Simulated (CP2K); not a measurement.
**CF4 (tetrafluoromethane) at B3LYP/6-31G(d) (spherical functions)**

What is the energy change on altering one bond length of CF4 (tetrafluoromethane) at B3LYP/6-31G* (spherical functions)? 

Program for the calculation: CP2K 2026.2.

7 further runs of the same task are left out: 5 that didn't finish, 2 set aside as unsound or not needed.

**Experimental background.**

Reference works give the enthalpy of formation of the gas from the elements as −933.03 kJ/mol under standard conditions [1] and as −933.2 kJ/mol [2]; a compiled value for 0 K is −927.9 kJ/mol [3]. The last is the closest to a calculated reaction energy, but it still contains zero-point motion. That of the molecule amounts to roughly 45 kJ/mol and is offset only in part by that of the elements.

The mean static polarisability, from the dielectric constant, is compiled as 4.270 × 10⁻⁴⁰ C² m² J⁻¹ [5]. A compiled polarisability volume of 38.38 × 10⁻²⁵ cm³ [6] is the same quantity in other units, and the two agree. A dielectric measurement also takes in the vibrational polarisation, which is large for the strongly polar C–F bonds, so a purely electronic polarisability at fixed nuclei lies lower.

The compiled proton affinity is 529.3 kJ/mol [4]. X-ray photoelectron spectroscopy of the free molecule gave a C 1s binding energy of 301.8 ± 0.2 eV, a compiled value from work of 1970 [7].

Two values are less secure. The compiled F 1s binding energy, 695.0 ± 0.2 eV by the same technique [7], is an old one and lies somewhat below later determinations. The first ionisation energy is compiled as 16.0 eV [8], but CF₄⁺ dissociates promptly to CF₃⁺ and F, so this figure is unsuitable for comparison with an adiabatic energy.

Sources

[1] a printed reference work, on standard thermodynamic data of inorganic and organic substances
[2] a printed reference work, on thermochemical and physical properties of inorganic compounds
[3] a printed reference work, on standard thermodynamic properties of substances
[4] a printed reference work, on gas-phase proton affinities of small molecules
[5] a printed reference work, on molecular polarisabilities and hyperpolarisabilities of small molecules
[6] a printed reference work, on physical properties of adsorbate gases and vapors
[7] a printed reference work, on core-level binding energies of small gas molecules
[8] a printed reference work, on ionization and energy loss in detector gases

The runs below aren't set against these values.

### Step 1. The molecule

CF4 has 5 atoms, charge 0, and is taken as a singlet. As SMILES, `FC(F)(F)F`. The coordinates come from a PBE0-D4/def2-TZVP relaxation.

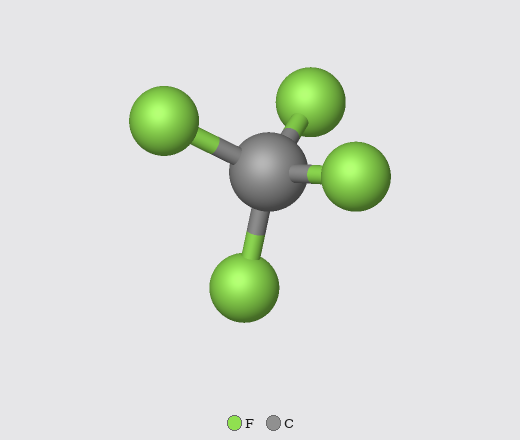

Viewed from a chosen angle; fluorine green, carbon grey.

### Step 2. The energy at B3LYP/6-31G(d) (spherical functions)

molecule.inp

```
&GLOBAL
    PROJECT_NAME molecule
    RUN_TYPE ENERGY
    PRINT_LEVEL MEDIUM
&END GLOBAL
&FORCE_EVAL
    METHOD QS
    &DFT
        BASIS_SET_FILE_NAME ./6_31gs.basis
        POTENTIAL_FILE_NAME POTENTIAL
        &QS
            METHOD GAPW
            EPS_DEFAULT 1.0E-10
        &END QS
        &MGRID
            CUTOFF 280
            REL_CUTOFF 50
            NGRIDS 4
        &END MGRID
        &POISSON
            PERIODIC NONE
            POISSON_SOLVER MULTIPOLE
        &END POISSON
        &SCF
            SCF_GUESS ATOMIC
            EPS_SCF 1.0E-07
            MAX_SCF 80
            ADDED_MOS 10
            &DIAGONALIZATION
                ALGORITHM STANDARD
            &END DIAGONALIZATION
            &MIXING
                METHOD DIRECT_P_MIXING
                ALPHA 0.4
            &END MIXING
        &END SCF
        &XC
            &XC_FUNCTIONAL
                &HYB_GGA_XC_B3LYP
                &END HYB_GGA_XC_B3LYP
            &END XC_FUNCTIONAL
            &HF
                FRACTION 0.2
                &SCREENING
                    EPS_SCHWARZ 1.0E-10
                &END SCREENING
                &MEMORY
                    MAX_MEMORY 1050
                &END MEMORY
            &END HF
        &END XC
        &PRINT
            &MOMENTS
                PERIODIC F
                REFERENCE COM
                MAX_MOMENT 1
            &END MOMENTS
            &MO ON
                ENERGIES T
                OCCUPATION_NUMBERS T
                NDIGITS 6
                &EACH
                    QS_SCF 0
                &END EACH
                ADD_LAST NUMERIC
            &END MO
            &LOWDIN ON
            &END LOWDIN
            &HIRSHFELD OFF
            &END HIRSHFELD
            &MO_MOLDEN ON
                NDIGITS 8
            &END MO_MOLDEN
        &END PRINT
    &END DFT
    &SUBSYS
        &CELL
            ABC 9 9 9
            PERIODIC NONE
        &END CELL
        &COORD
            SCALED T
            F    0.38846667   0.47964444   0.60865000
            C    0.48403333   0.47520000   0.49778333
            F    0.61153333   0.42113333   0.54538333
            F    0.43136667   0.38950000   0.39135000
            F    0.50476667   0.61050000   0.44573889
        &END COORD
        &KIND F
            BASIS_SET 6-31Gs
            POTENTIAL ALL
            LEBEDEV_GRID 194
            RADIAL_GRID 100
        &END KIND
        &KIND C
            BASIS_SET 6-31Gs
            POTENTIAL ALL
            LEBEDEV_GRID 194
            RADIAL_GRID 100
        &END KIND
    &END SUBSYS
&END FORCE_EVAL
```

On the command line:

```
OMP_NUM_THREADS=1 cp2k.psmp -i molecule.inp -o molecule.out
```

Log:

```text
CP2K| version string:                                       CP2K version 2026.2
[...]
 GLOBAL| Method name                                                        CP2K
[...]
 GLOBAL| Run type                                                         ENERGY
[...]
 DFT| Spin restricted Kohn-Sham (RKS) calculation                            RKS
 DFT| Multiplicity                                                             1
[...]
 DFT| Charge                                                                   0
[...]
 FUNCTIONAL| HYB_GGA_XC_B3LYP:
[...]
 QS| Method:                                                                GAPW
[...]
 QS| Density cutoff [a.u.]:                                                140.0
[...]
 QS| Relative density cutoff [a.u.]:                                        25.0
[...]
                             - Atoms:                                          5
[...]
                             - Spherical basis functions:                     70
[...]
 Number of electrons:                                                         42
[...]
     1 P_Mix/Diag. 0.40E+00    1.7     0.71532063      -438.3134551459 -4.38E+02
[...]
    13 DIIS/Diag.  0.62E-07    0.7     0.00000002      -437.4716776031 -4.55E-13
  *** SCF run converged in    13 steps ***
[...]
  Overlap energy of the core charge distribution:               0.00000012510639
  Self energy of the core charge distribution:               -447.36630535824401
  Core Hamiltonian energy:                                    -25.76769133970935
  Hartree energy:                                              56.65888772579843
  Exchange-correlation energy:                                -13.08916461278373
  Hartree-Fock Exchange energy:                                -9.10180399916526
[...]
                     Mulliken Population Analysis
 #  Atom  Element  Kind  Atomic population                           Net charge
       1     F        1          9.253583                             -0.253583
       2     C        2          4.985609                              1.014391
       3     F        1          9.253595                             -0.253595
       4     F        1          9.253672                             -0.253672
       5     F        1          9.253541                             -0.253541
 # Total charge                             42.000000                 -0.000000
[...]
  Dipole moment [Debye]
    X=  0.3652923E-03 Y=  0.9701777E-03 Z=  0.3044660E-03  Total=      0.0010805
 ENERGY| Total FORCE_EVAL ( QS ) energy [hartree]           -437.471677603051774
[...]
```

It took 11 s on 1 thread of Arm Neoverse V2, shared host; peak memory 0.49 GiB.

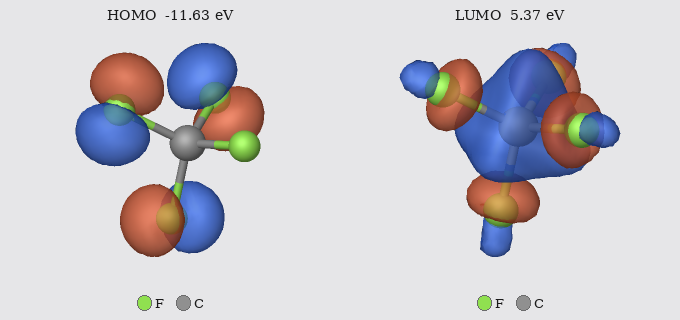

Frontier orbitals of this run, surfaces at ±0.2 Å^-3/2.

### Step 3. The distorted shape, same level

molecule.xyz

```xyz
5

F     -0.707905     0.256682     1.276860
C      0.152195     0.216682     0.279060
F      1.299695    -0.269918     0.707460
F     -0.464000    -0.786000    -0.966200
F      0.338795     1.434382    -0.189340
```

qs.inp

```
&global
  project qs
  run_type ENERGY
  print_level MEDIUM
&end

&force_eval
  method Quickstep
  &dft
    basis_set_file_name ./6_31gs.basis
    potential_file_name POTENTIAL
    &qs
      method GAPW
      eps_default 1.0E-10
    &end
    &mgrid
      cutoff 280
      rel_cutoff 50
      ngrids 4
    &end
    &poisson
      periodic NONE
      poisson_solver MULTIPOLE
    &end
    &scf
      scf_guess ATOMIC
      eps_scf 1.0E-07
      max_scf 100
      added_mos 3
      &diagonalization
        algorithm STANDARD
      &end
      &mixing
        method DIRECT_P_MIXING
        alpha 0.4
      &end
    &end
    &xc
      &xc_functional
        &hyb_gga_xc_b3lyp
        &end
      &end
      &hf
        fraction 0.2
        &screening
          eps_schwarz 1.0E-10
        &end
        &memory
          max_memory 1050
        &end
      &end
    &end
    &print
      &moments
        periodic F
        reference COM
        max_moment 1
      &end
      &mo ON
        energies T
        occupation_numbers T
        ndigits 6
        &each
          qs_scf 0
        &end
        add_last NUMERIC
      &end
      &lowdin ON
      &end
      &hirshfeld OFF
      &end
    &end
  &end
  &subsys
    &cell
      abc 9 9.2 9.2
      periodic NONE
    &end
    &topology
      coord_file_name molecule.xyz
      coord_file_format XYZ
      &center_coordinates
      &end
    &end
    &kind F
      basis_set 6-31Gs
      potential ALL
      lebedev_grid 194
      radial_grid 100
    &end
    &kind C
      basis_set 6-31Gs
      potential ALL
      lebedev_grid 194
      radial_grid 100
    &end
  &end
&end
```

On the command line:

```
OMP_NUM_THREADS=1 cp2k.psmp -i qs.inp -o qs.out
```

Log:

```text
CP2K| version string:                                       CP2K version 2026.2
[...]
 GLOBAL| Method name                                                        CP2K
[...]
 GLOBAL| Run type                                                         ENERGY
[...]
 DFT| Spin restricted Kohn-Sham (RKS) calculation                            RKS
 DFT| Multiplicity                                                             1
[...]
 DFT| Charge                                                                   0
[...]
 FUNCTIONAL| HYB_GGA_XC_B3LYP:
[...]
 QS| Method:                                                                GAPW
[...]
 QS| Density cutoff [a.u.]:                                                140.0
[...]
 QS| Relative density cutoff [a.u.]:                                        25.0
[...]
                             - Atoms:                                          5
[...]
                             - Spherical basis functions:                     70
[...]
 Number of electrons:                                                         42
[...]
     1 P_Mix/Diag. 0.40E+00    1.7     0.67813477      -437.9393101785 -4.38E+02
[...]
    13 DIIS/Diag.  0.23E-06    0.7     0.00000008      -437.4160150085 -1.71E-13
  *** SCF run converged in    13 steps ***
[...]
  Overlap energy of the core charge distribution:               0.00000009386502
  Self energy of the core charge distribution:               -447.36630535824401
  Core Hamiltonian energy:                                    -26.35106740762721
  Hartree energy:                                              57.17627915772955
  Exchange-correlation energy:                                -13.01908488544495
  Hartree-Fock Exchange energy:                                -9.06068674021993
[...]
                     Mulliken Population Analysis
 #  Atom  Element  Kind  Atomic population                           Net charge
       1     F        1          9.216493                             -0.216493
       2     C        2          5.003411                              0.996589
       3     F        1          9.216500                             -0.216500
       4     F        1          9.347189                             -0.347189
       5     F        1          9.216407                             -0.216407
 # Total charge                             42.000000                  0.000000
[...]
  Dipole moment [Debye]
    X=  0.5622643E+00 Y=  0.9141682E+00 Z=  0.1135000E+01  Total=      1.5620723
 ENERGY| Total FORCE_EVAL ( QS ) energy [hartree]           -437.416015008492991
[...]
```

Wall time 11 s (1 thread of Arm Neoverse V2, shared host); peak memory 0.48 GiB.

### Step 4. What came out

At B3LYP/6-31G* (spherical functions):

| quantity | value |
| --- | --- |
| first shape: total energy | -437.47168 Eh |
| first shape: dipole moment | 0.00 D |
| first shape: HOMO energy | -11.63 eV |
| first shape: LUMO energy | 5.37 eV |
| first shape: HOMO–LUMO gap | 16.99 eV |
| distorted shape: total energy | -437.41602 Eh |
| distorted shape: dipole moment | 1.56 D |
| distorted shape: HOMO energy | -10.34 eV |
| distorted shape: LUMO energy | -1.37 eV |
| distorted shape: HOMO–LUMO gap | 8.98 eV |
| energy change with the C2–F4 bond stretched from 1.318 to 1.713 Å | 1.515 eV |

**Reading.** With the C2–F4 bond stretched from 1.318 to 1.713 Å the energy rises by 1.51 eV (35 kcal/mol). The first shape isn't relaxed at this level, so the change isn't measured from a minimum.
